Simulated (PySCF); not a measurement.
**Cl2 (chlorine): CCSD/6-311+G(d,p)**

What is the vertical ionisation energy of Cl2 (chlorine) at CCSD/6-311+G**? The job is set up through a Python script.

The calculation is run with PySCF 2.14.0.

4 further runs of the same task are left out: 1 that didn't finish, 3 set aside as unsound or not needed.

**Experimental background.**

Molecular chlorine, $\mathrm{Cl_2}$: measured properties

Chlorine is a diatomic gas under ordinary conditions. The values below are compiled ones from reference works and describe the gaseous molecule.

Spectroscopy gives an equilibrium bond length of $0.1989\ \mathrm{nm}$ [7]. Another compilation has $1.99\ \text{Å}$ [2], and an old value from band spectra is $1.98\ \text{Å}$ [8]. The harmonic constant of the stretching vibration is listed as $559.7\ \mathrm{cm^{-1}}$ [2]. An older spectroscopic value of $564.9\ \mathrm{cm^{-1}}$ [7] is doubtful, since it lies above the usual harmonic constant of about $560\ \mathrm{cm^{-1}}$, and the observed fundamental is lower still.

The spectroscopic dissociation energy $D_0$ is $2.481\ \mathrm{eV}$ [7]. The bond dissociation energy at $298\ \mathrm{K}$, from thermochemical data, is $58.2\ \mathrm{kcal/mol}$ [5], or about $2.5\ \mathrm{eV}$; the same figure is also tabulated simply as the bond energy [6]. The value at $298\ \mathrm{K}$ is expected to exceed $D_0$ by about $0.04\ \mathrm{eV}$, because it includes the thermal enthalpy of the atoms and the molecule. A static calculation without spin-orbit coupling should give a well deeper than $D_0$ by roughly $0.1\ \mathrm{eV}$, about one third of it from zero-point energy and the rest from the spin-orbit lowering of the two free atoms.

The first ionization energy is given as $11.48 \pm 0.01\ \mathrm{eV}$ [1] and as $11.50\ \mathrm{eV}$ [2]. For the electron affinity there are two older values, $2.44\ \mathrm{eV}$ [13] and $2.5\ \mathrm{eV}$ [12]. Both are close to the accepted adiabatic affinity of about $2.4\ \mathrm{eV}$; the vertical affinity is much smaller, as the bond lengthens considerably in the anion.

The mean polarizability volume is $4.50\ \text{Å}^3$ from molar refraction [11]. Other compiled values are $4.6 \times 10^{-30}\ \mathrm{m^3}$ [10] and an older $46.1 \times 10^{-25}\ \mathrm{cm^3}$ [9], which agree with each other at about $4.6\ \text{Å}^3$.

The molar heat capacity of the gas at constant pressure is $34.13\ \mathrm{J\,K^{-1}\,mol^{-1}}$ at $288.15\ \mathrm{K}$ and $1\ \mathrm{atm}$ [4]. At constant volume it is $6.01\ \mathrm{cal\,K^{-1}\,mol^{-1}}$ at room temperature [3], slightly below the usual value of roughly $6.1$ in the same unit.

Sources

[1] a printed reference work, on ionization potentials of molecular species
[2] a printed reference work, on atomic polarizabilities and spectroscopic constants of diatomic molecules
[3] a printed reference work, on kinetic theory and specific heats of gases
[4] a printed reference work, on heat capacities of gases and energy equipartition
[5] a printed reference work, on bond dissociation energies of gaseous molecules
[6] a printed reference work, on lone pairs, electronegativity and diatomic bond energies
[7] a printed reference work, on molecular spectroscopy data for small molecules
[8] a printed reference work, on interatomic potentials and constants of diatomic molecules
[9] a printed reference work, on high-pressure gas chromatography with supercritical mobile phases
[10] a printed reference work, on induced dipole interactions and molecular polarizabilities
[11] a printed reference work, on dipole moments and polarizabilities of small molecules
[12] a printed reference work, on ionization and excitation processes in gas plasmas
[13] a printed reference work, on molecular dipole moments, polarizabilities and electron affinities

The runs below aren't set against these values.

## 1. The molecule

Cl2: 2 atoms, total charge 0, spin state singlet. SMILES: `ClCl`. The shape is that of a GFN2-xTB optimisation.

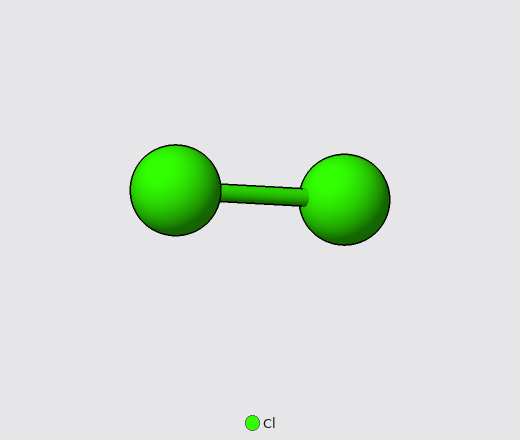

Viewed from a chosen angle; chlorine green.

## 2. Energy and gradient at CCSD/6-311+G(d,p)

input.py reads:

```python
from pyscf import gto, scf, cc

molecule = gto.M(
    atom='''
Cl
Cl 1 2.015612
''',
    basis='6-311+g**',
    verbose=3,
    max_memory=1860,
)

mf = scf.RHF(molecule)
mf.kernel()

mycc = cc.CCSD(mf, frozen=10)
mycc.kernel()
e_final = mycc.e_tot
print('E = %.10f Eh' % e_final)
grad = mycc.nuc_grad_method().kernel()
```

Command:

```console
$ OMP_NUM_THREADS=1 python input.py
```

Output:

```text
converged SCF energy = -918.967506647876
E(CCSD) = -919.267682882502  E_corr = -0.3001762346257961
E = -919.2676828825 Eh
--------------- CCSD gradients ---------------
         x                y                z
0 Cl     0.0077163374    -0.0000000000     0.0000000000
1 Cl    -0.0077163374     0.0000000000    -0.0000000000
----------------------------------------------
```

Wall time 4.2 s (1 thread of Arm Neoverse V2, shared host); peak memory 0.35 GiB.

## 3. The doublet cation, same level

job.py reads:

```python
from pyscf import gto, scf, cc

molecule = gto.M(
    atom='''
Cl
Cl 1 2.015612
''',
    basis='6-311+g**',
    verbose=3,
    charge=1,
    max_memory=1860,
    spin=1,
)

mf = scf.UHF(molecule)
mf.kernel()
if not mf.converged:
    mf = mf.newton().run(mf.mo_coeff, mf.mo_occ)

mycc = cc.CCSD(mf, frozen=10)
mycc.kernel()
energy = mycc.e_tot
print('Final energy', energy)
grad = mycc.nuc_grad_method().kernel()
```

Command:

```console
$ OMP_NUM_THREADS=1 python job.py
```

Output:

```text
converged SCF energy = -918.547814838394  <S^2> = 0.76367227  2S+1 = 2.0136259
E(UCCSD) = -918.851044844821  E_corr = -0.303230006426606
Final energy -918.851044844821
--------------- UCCSD gradients ---------------
         x                y                z
0 Cl    -0.0317477744     0.0000000000    -0.0000000000
1 Cl     0.0317477744    -0.0000000000     0.0000000000
----------------------------------------------
```

It took 11 s on 1 thread of Arm Neoverse V2, shared host; peak memory 0.44 GiB.

## 4. Results

At CCSD/6-311+G**, 10 core orbitals frozen:

```
                                                                  quantity          value
                                                 singlet Cl2: total energy  -919.26768 Eh
                         singlet Cl2: dipole moment (Hartree–Fock density)         0.00 D
                          singlet Cl2: HOMO energy (Hartree–Fock orbitals)      -12.29 eV
                          singlet Cl2: LUMO energy (Hartree–Fock orbitals)        0.42 eV
                        singlet Cl2: HOMO–LUMO gap (Hartree–Fock orbitals)       12.71 eV
                 singlet Cl2: correlation energy (10 core orbitals frozen)     -300.2 mEh
                                                singlet Cl2: T1 diagnostic          0.007
                                     singlet Cl2: largest force on an atom     0.397 eV/Å
                                              doublet cation: total energy  -918.85104 Eh
doublet cation: HOMO energy (Hartree–Fock orbitals) (highest over α and β)      -20.42 eV
 doublet cation: LUMO energy (Hartree–Fock orbitals) (lowest over α and β)      -10.63 eV
              doublet cation: correlation energy (10 core orbitals frozen)     -303.2 mEh
                         doublet cation: ⟨S²⟩ of the reference determinant          0.764
                                             doublet cation: T1 diagnostic          0.012
                                  doublet cation: largest force on an atom     1.633 eV/Å
                        vertical ionisation energy (to the doublet cation)      11.337 eV
```

**Reading.** Removing an electron at fixed nuclei costs 11.34 eV (1094 kJ/mol). The largest force (singlet Cl2) is 0.40 eV/Å: the shape isn't a stationary point for this species at this level.
